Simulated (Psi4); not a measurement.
**GeF2 (SMILES [F][Ge][F]) at B2PLYP/def2-TZVPP (density fitting for correlation)**

Aim: the vertical ionisation energy of GeF2 at B2PLYP/def2-TZVPP (density fitting for correlation), from 2 runs. 

The results are computed with Psi4 1.11.

1 further run of the same task is left out (set aside as unsound or not needed).

**Experimental background.**

Gas-phase and matrix data for the germanium difluoride molecule, GeF₂

All values here are compiled in reference works and describe the single GeF₂ molecule, not the solid difluoride. The structure is the best established part. Microwave spectroscopy of the gas gives an equilibrium Ge–F bond length of 1.7321 Å [3] and an equilibrium F–Ge–F angle of 97.17° [3] or 97.15° [4]. Being equilibrium parameters, they can be set directly beside a computed energy minimum. The electric dipole moment of the gas-phase molecule is 2.61 D [2].

The electronic origin T₀₀ of the lowest-lying ³B₁ state, measured from the ¹A₁ ground state by electronic spectroscopy of the gas, is 30582.7 cm⁻¹ [5]. It connects the vibrational ground levels of the two states and is neither a vertical excitation energy nor a difference between potential minima.

For the molecule held in a matrix, two sets of stretching wavenumbers are compiled. One places the symmetric stretch ν₁ at 692 cm⁻¹ and the antisymmetric stretch ν₃ at 663 cm⁻¹ [6]; the other has 685 and 655 cm⁻¹ [7]. The sets differ by 7 to 8 cm⁻¹, but in both the symmetric stretch is the higher of the two. The bend ν₂ is given as 263 cm⁻¹ [7], a value that may come from gas-phase work rather than from a matrix. Anharmonicity lowers the observed stretching fundamentals by roughly 1% relative to computed harmonic wavenumbers.

The enthalpy of formation of the gas from the elements at 298 K is −574 ± 20 kJ/mol [1]. An uncertainty of that size, about 0.2 eV per molecule, allows only a coarse check on computed energies.

Sources

[1] a printed reference work, on enthalpies of formation of free radicals
[2] a printed reference work, on electric dipole moments of small molecules
[3] a printed reference work, on gas-phase molecular structures, bond lengths and angles
[4] a printed reference work, on gas-phase structures of small inorganic molecules
[5] a printed reference work, on spectroscopy of triatomic heavy carbene analogs
[6] a printed reference work, on vibrational frequencies of triatomic metal halide molecules
[7] a printed reference work, on vibrational frequencies of triatomic metal halides

This is context; the session makes no direct comparison.

**1. Starting point**

GeF2 has 3 atoms, charge 0, and is taken as a singlet. SMILES: `[F][Ge][F]`. Geometry: a GFN2-xTB relaxation, a rough one for these elements and not checked as a minimum.

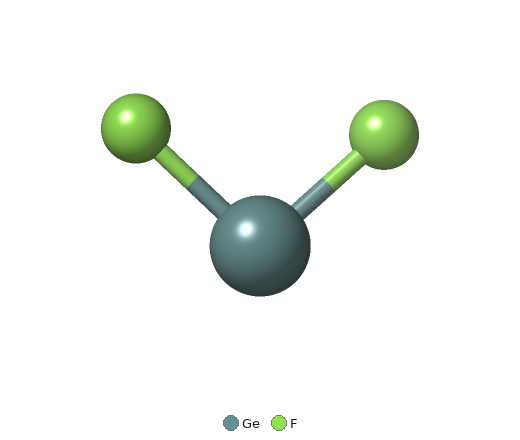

Viewed from a chosen angle; germanium teal, fluorine green.

**2. A single-point energy at B2PLYP/def2-TZVPP (density fitting for correlation)**

f2ge.py reads:

```python
import psi4

psi4.set_memory(1600000000)
psi4.set_num_threads(1)
psi4.set_output_file('run.log', False)

mol = psi4.geometry("""
Ge     0.004500    -0.007920    -0.812340
F      1.320810    -0.018750     0.415140
F     -1.325320     0.026670     0.397200
symmetry c1
no_reorient
no_com
""")

psi4.set_options({
    'basis': 'def2-TZVPP',
    'puream': True,
    'e_convergence': 1e-09,
    'd_convergence': 1e-08,
    'scf_type': 'pk',
    'dft_radial_points': 99,
    'dft_spherical_points': 590,
    'num_frozen_docc': 11,
})

e = psi4.energy('b2plyp')
print(f'total energy {e:.8f} hartree = {e * 27.211386:.5f} eV')
```

Launch:

```
python f2ge.py
```

run.log:

```text
[...]
  Running in c1 symmetry.
[...]
  Nuclear repulsion =  185.635829571028921
[...]
  Multiplicity = 1
[...]
  Nalpha       = 25
  Nbeta        = 25
[...]
    Number of basis functions: 110
[...]
   @RKS iter   1: -2275.06077539664875   -3.20179e+00   2.50340e-02 ADIIS/DIIS
[...]
   @RKS iter  11: -2276.15530821858329   -1.22782e-11   7.76811e-09 DIIS
[...]
    Orbital Energies [Eh]
    ---------------------
    Doubly Occupied:
       1A   -401.534185     2A    -50.831172     3A    -45.172234
       4A    -45.170545     5A    -45.169674     6A    -25.325982
       7A    -25.325490     8A     -6.689414     9A     -4.781682
      10A     -4.776431    11A     -4.773280    12A     -1.462493
      13A     -1.462318    14A     -1.457141    15A     -1.453923
      16A     -1.449136    17A     -1.310893    18A     -1.287896
      19A     -0.630350    20A     -0.530667    21A     -0.511886
      22A     -0.505935    23A     -0.483960    24A     -0.473411
      25A     -0.380295
[...]
  @RKS Final Energy: -2276.15530821858329
   => Energetics <=
    Nuclear Repulsion Energy =            185.6358295710289212
    One-Electron Energy =               -3543.9582990568328569
    Two-Electron Energy =                1129.8033788663249197
    DFT Exchange-Correlation Energy =     -47.6362175991039223
    Empirical Dispersion Energy =           0.0000000000000000
    VV10 Nonlocal Energy =                  0.0000000000000000
    Total Energy =                      -2276.1553082185832864
[...]
 Multipole Moments:
 ------------------------------------------------------------------------------------
     Multipole            Electronic (a.u.)      Nuclear  (a.u.)        Total (a.u.)
 ------------------------------------------------------------------------------------
 L = 1.  Multiply by 2.5417464519 to convert [e a0] to [Debye]
 Dipole X            :         -0.1912662            0.1954166            0.0041503
 Dipole Y            :          0.3317370           -0.3442325           -0.0124955
 Dipole Z            :         34.0203908          -35.3073028           -1.2869120
 Magnitude           :                                                    1.2869793
[...]
```

The script printed:

```text
total energy -2276.39329989 hartree = -61943.81677 eV
```

Wall time 17 s (1 thread of Intel Xeon Platinum 8259CL at 2.50GHz (Skylake/Cascade Lake), shared host); peak memory 0.56 GiB.

**3. The doublet cation at the same level**

f2ge.inp reads:

```
memory 1600 MB

molecule mol {
  1 2
  Ge
  F 1 R2
  F 1 R3 2 A3

  R2 = 1.79986
  R3 = 1.797945
  A3 = 94.71753
  symmetry c1
}

set {
  basis                def2-TZVPP
  reference            uks
  puream               true
  e_convergence        1e-09
  d_convergence        1e-08
  scf_type             pk
  dft_radial_points    99
  dft_spherical_points 590
  num_frozen_docc      11
  maxiter              200
}

energy_value, wavefunction = energy("b2plyp", return_wfn=True)
```

Launch:

```
psi4 -n 1 f2ge.inp f2ge.out
```

f2ge.out:

```text
[...]
  Running in c1 symmetry.
[...]
  Nuclear repulsion =  185.635814247503021
[...]
  Multiplicity = 2
[...]
  Nalpha       = 25
  Nbeta        = 24
[...]
    Number of basis functions: 110
[...]
   @UKS iter   1: -2274.74274199306274   -2.88376e+00   2.43180e-02 DIIS/ADIIS
[...]
   @UKS iter  16: -2275.72403831531756   -8.64020e-12   6.30108e-09 DIIS
[...]
   @S^2 Observed:                7.712693883E-01
[...]
    Orbital Energies [Eh]
    ---------------------
    Alpha Occupied:
       1A   -401.884131     2A    -51.177846     3A    -45.519338
       4A    -45.517501     5A    -45.516473     6A    -25.641355
       7A    -25.641172     8A     -7.036214     9A     -5.128711
      10A     -5.122692    11A     -5.119377    12A     -1.807234
      13A     -1.805353    14A     -1.802032    15A     -1.800601
      16A     -1.794811    17A     -1.615359    18A     -1.594071
      19A     -0.940310    20A     -0.844013    21A     -0.805034
      22A     -0.794150    23A     -0.774021    24A     -0.764119
      25A     -0.718354
    Alpha Virtual:
[...]
  @UKS Final Energy: -2275.72403831531756
   => Energetics <=
    Nuclear Repulsion Energy =            185.6358142475030206
    One-Electron Energy =               -3527.8354459976744693
    Two-Electron Energy =                1113.9341528278650912
    DFT Exchange-Correlation Energy =     -47.4585593930111216
    Empirical Dispersion Energy =           0.0000000000000000
    VV10 Nonlocal Energy =                  0.0000000000000000
    Total Energy =                      -2275.7240383153175571
[...]
 Multipole Moments:
 ------------------------------------------------------------------------------------
     Multipole            Electronic (a.u.)      Nuclear  (a.u.)        Total (a.u.)
 ------------------------------------------------------------------------------------
 L = 1.  Multiply by 2.5417464519 to convert [e a0] to [Debye]
 Dipole X            :          3.0207346           -1.7348909            1.2858437
 Dipole Y            :          2.7841316           -1.5994740            1.1846577
 Dipole Z            :         -0.0000000            0.0000000           -0.0000000
 Magnitude           :                                                    1.7483729
[...]
```

Run time: 30 s. Hardware: 1 thread of Intel Xeon Platinum 8259CL at 2.50GHz (Skylake/Cascade Lake), shared host; peak memory 0.56 GiB.

**4. Summary of results**

At B2PLYP/def2-TZVPP (density fitting for correlation), 11 core orbitals frozen:

| quantity | value |
| --- | --- |
| singlet GeF2: total energy | -2276.39330 Eh |
| singlet GeF2: HOMO energy (SCF part's orbitals) | -10.35 eV |
| singlet GeF2: LUMO energy (SCF part's orbitals) | -1.75 eV |
| singlet GeF2: HOMO–LUMO gap (SCF part's orbitals) | 8.60 eV |
| doublet cation: total energy | -2275.95731 Eh |
| doublet cation: HOMO energy (SCF part's orbitals) (highest over α and β) | -19.55 eV |
| doublet cation: LUMO energy (SCF part's orbitals) (lowest over α and β) | -13.11 eV |
| doublet cation: ⟨S²⟩ | 0.771 |
| vertical ionisation energy (to the doublet cation) | 11.864 eV |

What this shows: Removing an electron at fixed nuclei costs 11.86 eV (1145 kJ/mol). −ε(HOMO) before ionisation, 10.35 eV, is 1.52 eV below this ionisation energy.
